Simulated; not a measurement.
# C4H6 (SMILES C=CC=C) at PBE/6-31G(d) (spherical functions)

Aim: the vertical singlet–triplet gap of C4H6 at PBE/6-31G* (spherical functions), from 2 runs. 

The results are computed with an electronic-structure code.

32 further runs of the same task are left out: 32 set aside as unsound or not needed.

**What is known from experiment.**

Free 1,3-butadiene, $\mathrm{C_4H_6}$: reference values for the gas

Q: How long is the central C–C bond?
A: A compiled value for the s-trans conformer is $1.467$ Å [4]. Another compilation gives $1.47$ Å for this $sp^2$–$sp^2$ single bond [3], the same within rounding.

Q: What is the enthalpy of formation?
A: For the ideal gas at $298$ K, one reference work gives $108.8$ kJ/mol [1]. Another gives $112$ kJ/mol for the gas [2], an older figure that lies slightly above newer compilations. A calculation that goes through atomisation must first lower the static atomisation energy by the molecule's zero-point energy, roughly $2.3$ eV.

Q: How much heat does combustion release?
A: The compiled reaction enthalpy is $-2541.5$ kJ/mol for the gas burning to carbon dioxide and liquid water [7]. If the water is instead computed as vapour, the result is less negative by roughly $44$ kJ per mole of water, with three moles formed.

Q: What energy removes the first electron?
A: Compiled adiabatic ionisation energies from photoelectron spectroscopy are $9.06$, $9.07$ and $9.08$ eV, the first of them assigned to the $1b_g$ $\pi$ orbital [5]. They correspond to a cation relaxed to its own geometry, not to a vertical transition.

Q: Does the molecule bind an extra electron?
A: No. The compiled electron affinity is $-0.65$ eV, and the anion is unbound [6]. A bound-state calculation with very diffuse functions may therefore drift towards the neutral molecule plus a free electron.

Sources

[1] a printed reference work, on hydrocarbon photochemistry in outer planet atmospheres
[2] a printed reference work, on standard thermodynamic data of inorganic and organic substances
[3] a printed reference work, on stability and bond lengths of conjugated dienes
[4] a printed reference work, on semiempirical molecular orbital calculations of molecular geometries
[5] a printed reference work, on photoelectron ionization energies of small organic molecules
[6] a printed reference work, on ionization energies and electron affinities of organic molecules
[7] a printed reference work, on combustion and vaporisation enthalpies of simple compounds

The runs below aren't set against these values.

## 1. Starting point

C4H6 has 10 atoms, charge 0, and is taken as a singlet. SMILES: `C=CC=C`. The coordinates come from a PBE0-D4/def2-TZVP relaxation. This is one conformer, not always the lowest.

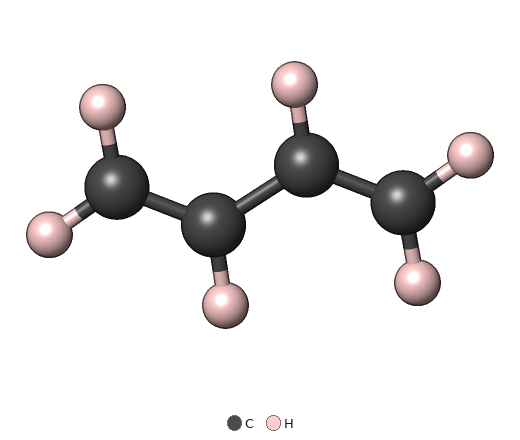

The structure, seen from a chosen angle (carbon dark grey, hydrogen pink).

## 2. The energy at PBE/6-31G(d) (spherical functions)

Contents of run.yaml:

```yaml
crystal:
  periodic: [false, false, false]
  atoms:
    - {symbol: C, position_ang: [-1.238700, 0.817200, -1.071400]}
    - {symbol: C, position_ang: [-0.552400, 0.453400, 0.010700]}
    - {symbol: C, position_ang: [0.569100, -0.463500, -0.010200]}
    - {symbol: C, position_ang: [1.255300, -0.827500, 1.072000]}
    - {symbol: H, position_ang: [-0.984700, 0.433100, -2.054200]}
    - {symbol: H, position_ang: [-2.072000, 1.506400, -1.011400]}
    - {symbol: H, position_ang: [-0.830800, 0.855200, 0.982800]}
    - {symbol: H, position_ang: [0.847600, -0.865200, -0.982300]}
    - {symbol: H, position_ang: [1.001000, -0.443600, 2.054900]}
    - {symbol: H, position_ang: [2.088600, -1.516600, 1.012000]}
basis:
  gaussian:
    orbitals: 6-31G_st_-spherical.json
total_charge: 0
hamiltonian:
  xc: pbe
accuracy: high
output: {orbitals: {seedname: orbitals}}
```

The basis set 6-31G* is read from a file made from the Basis Set Exchange's data (not shown).

Launch:

```bash
$ dft run run.yaml --threads 1 --pin off --max-ram 3480MiB --events-out events.jsonl --progress --plain --runs-dir runs
```

Standard output:

```text
Warning: RAYON_NUM_THREADS=1 ignored (pool sized by the plan → 1); use --threads N
Functional definition: PBE
  name "PBE"
  parameter kappa = 0.804
  parameter beta = 0.06672455060314922
  exchange = pbe_x(kappa = kappa, mu = beta*pi^2/3)
  correlation = pbe_c(beta = beta)
1656 factors; integrals over basis functions are off by at most 3.0e-9 eV
mean field evaluation 1: about -4230.7396 eV, gradient 5.3e1 eV
mean field evaluation 2: about -4226.4101 eV, gradient 6.6e1 eV
mean field evaluation 4: about -4238.4485 eV, gradient 5.5e0 eV
mean field evaluation 8: about -4238.5119 eV, gradient 4.8e-2 eV
mean field evaluation 16: about -4238.5119 eV, gradient 7.3e-7 eV
mean field -4238.51185985 eV, -155.7624378830 hartree, gradient 4.4e-8 eV, S^2 0.000000; 0 other end points of the search recorded, 0 dependent functions left out
reference -4238.51186218 eV, -155.7624379685 hartree; 15, 15 occupied and 53, 53 virtual orbitals, 1656 factors
Total energy: -4238.51186218 eV, -155.7624379685 hartree
```

Run time: 3.9 s. Hardware: 1 thread of Arm Neoverse V2, shared host; peak memory 0.18 GiB.

## 3. The triplet, same level

Contents of job.yaml:

```yaml
crystal:
  periodic: [false, false, false]
  atoms:
    - {symbol: C, position_ang: [-1.238700, 0.817200, -1.071400]}
    - {symbol: C, position_ang: [-0.552400, 0.453400, 0.010700]}
    - {symbol: C, position_ang: [0.569100, -0.463500, -0.010200]}
    - {symbol: C, position_ang: [1.255300, -0.827500, 1.072000]}
    - {symbol: H, position_ang: [-0.984700, 0.433100, -2.054200]}
    - {symbol: H, position_ang: [-2.072000, 1.506400, -1.011400]}
    - {symbol: H, position_ang: [-0.830800, 0.855200, 0.982800]}
    - {symbol: H, position_ang: [0.847600, -0.865200, -0.982300]}
    - {symbol: H, position_ang: [1.001000, -0.443600, 2.054900]}
    - {symbol: H, position_ang: [2.088600, -1.516600, 1.012000]}
basis:
  gaussian:
    orbitals: 6-31G_st_-spherical.json
magnetization:
  spin_polarized: true
  initial_magnetization: 2
hamiltonian:
  xc: {name: PBE}
accuracy: high
output: {orbitals: {seedname: orbitals}}
```

The basis set 6-31G* is read from a file made from the Basis Set Exchange's data (not shown).

Launch:

```bash
$ dft run job.yaml --threads 1 --pin off --max-ram 3480MiB --events-out events.jsonl --progress --plain --runs-dir runs
```

Standard output, cut to the lines that bear on the results:

```text
Warning: RAYON_NUM_THREADS=1 ignored (pool sized by the plan → 1); use --threads N
[... 6 set-up lines as earlier in the session ...]
1656 factors; integrals over basis functions are off by at most 3.0e-9 eV
mean field evaluation 1: about -4227.5712 eV, gradient 3.7e1 eV
mean field evaluation 2: about -4223.4981 eV, gradient 4.6e1 eV
mean field evaluation 4: about -4235.1961 eV, gradient 2.5e0 eV
mean field evaluation 8: about -4235.2153 eV, gradient 3.8e-1 eV
mean field evaluation 16: about -4235.2162 eV, gradient 1.6e-5 eV
mean field -4235.21615242 eV, -155.6413228687 hartree, gradient 7.1e-8 eV, S^2 2.004232; 0 other end points of the search recorded, 0 dependent functions left out
reference -4235.21615478 eV, -155.6413229555 hartree; 16, 14 occupied and 52, 54 virtual orbitals, 1656 factors
Total energy: -4235.21615478 eV, -155.6413229555 hartree
```

Wall time 7.2 s (1 thread of Arm Neoverse V2, shared host); peak memory 0.23 GiB.

## 4. What came out

Level: PBE/6-31G* (spherical functions).

```
                                        quantity          value
                           singlet: total energy  -155.76244 Eh
                            singlet: HOMO energy       -5.47 eV
                            singlet: LUMO energy       -1.36 eV
                          singlet: HOMO–LUMO gap        4.12 eV
                           triplet: total energy  -155.64132 Eh
     triplet: HOMO energy (highest over α and β)       -2.16 eV
                                   triplet: ⟨S²⟩          2.004
vertical energy of the triplet above the singlet       3.296 eV
```

In words: At this shape the triplet lies 3.30 eV (76 kcal/mol) above the singlet.
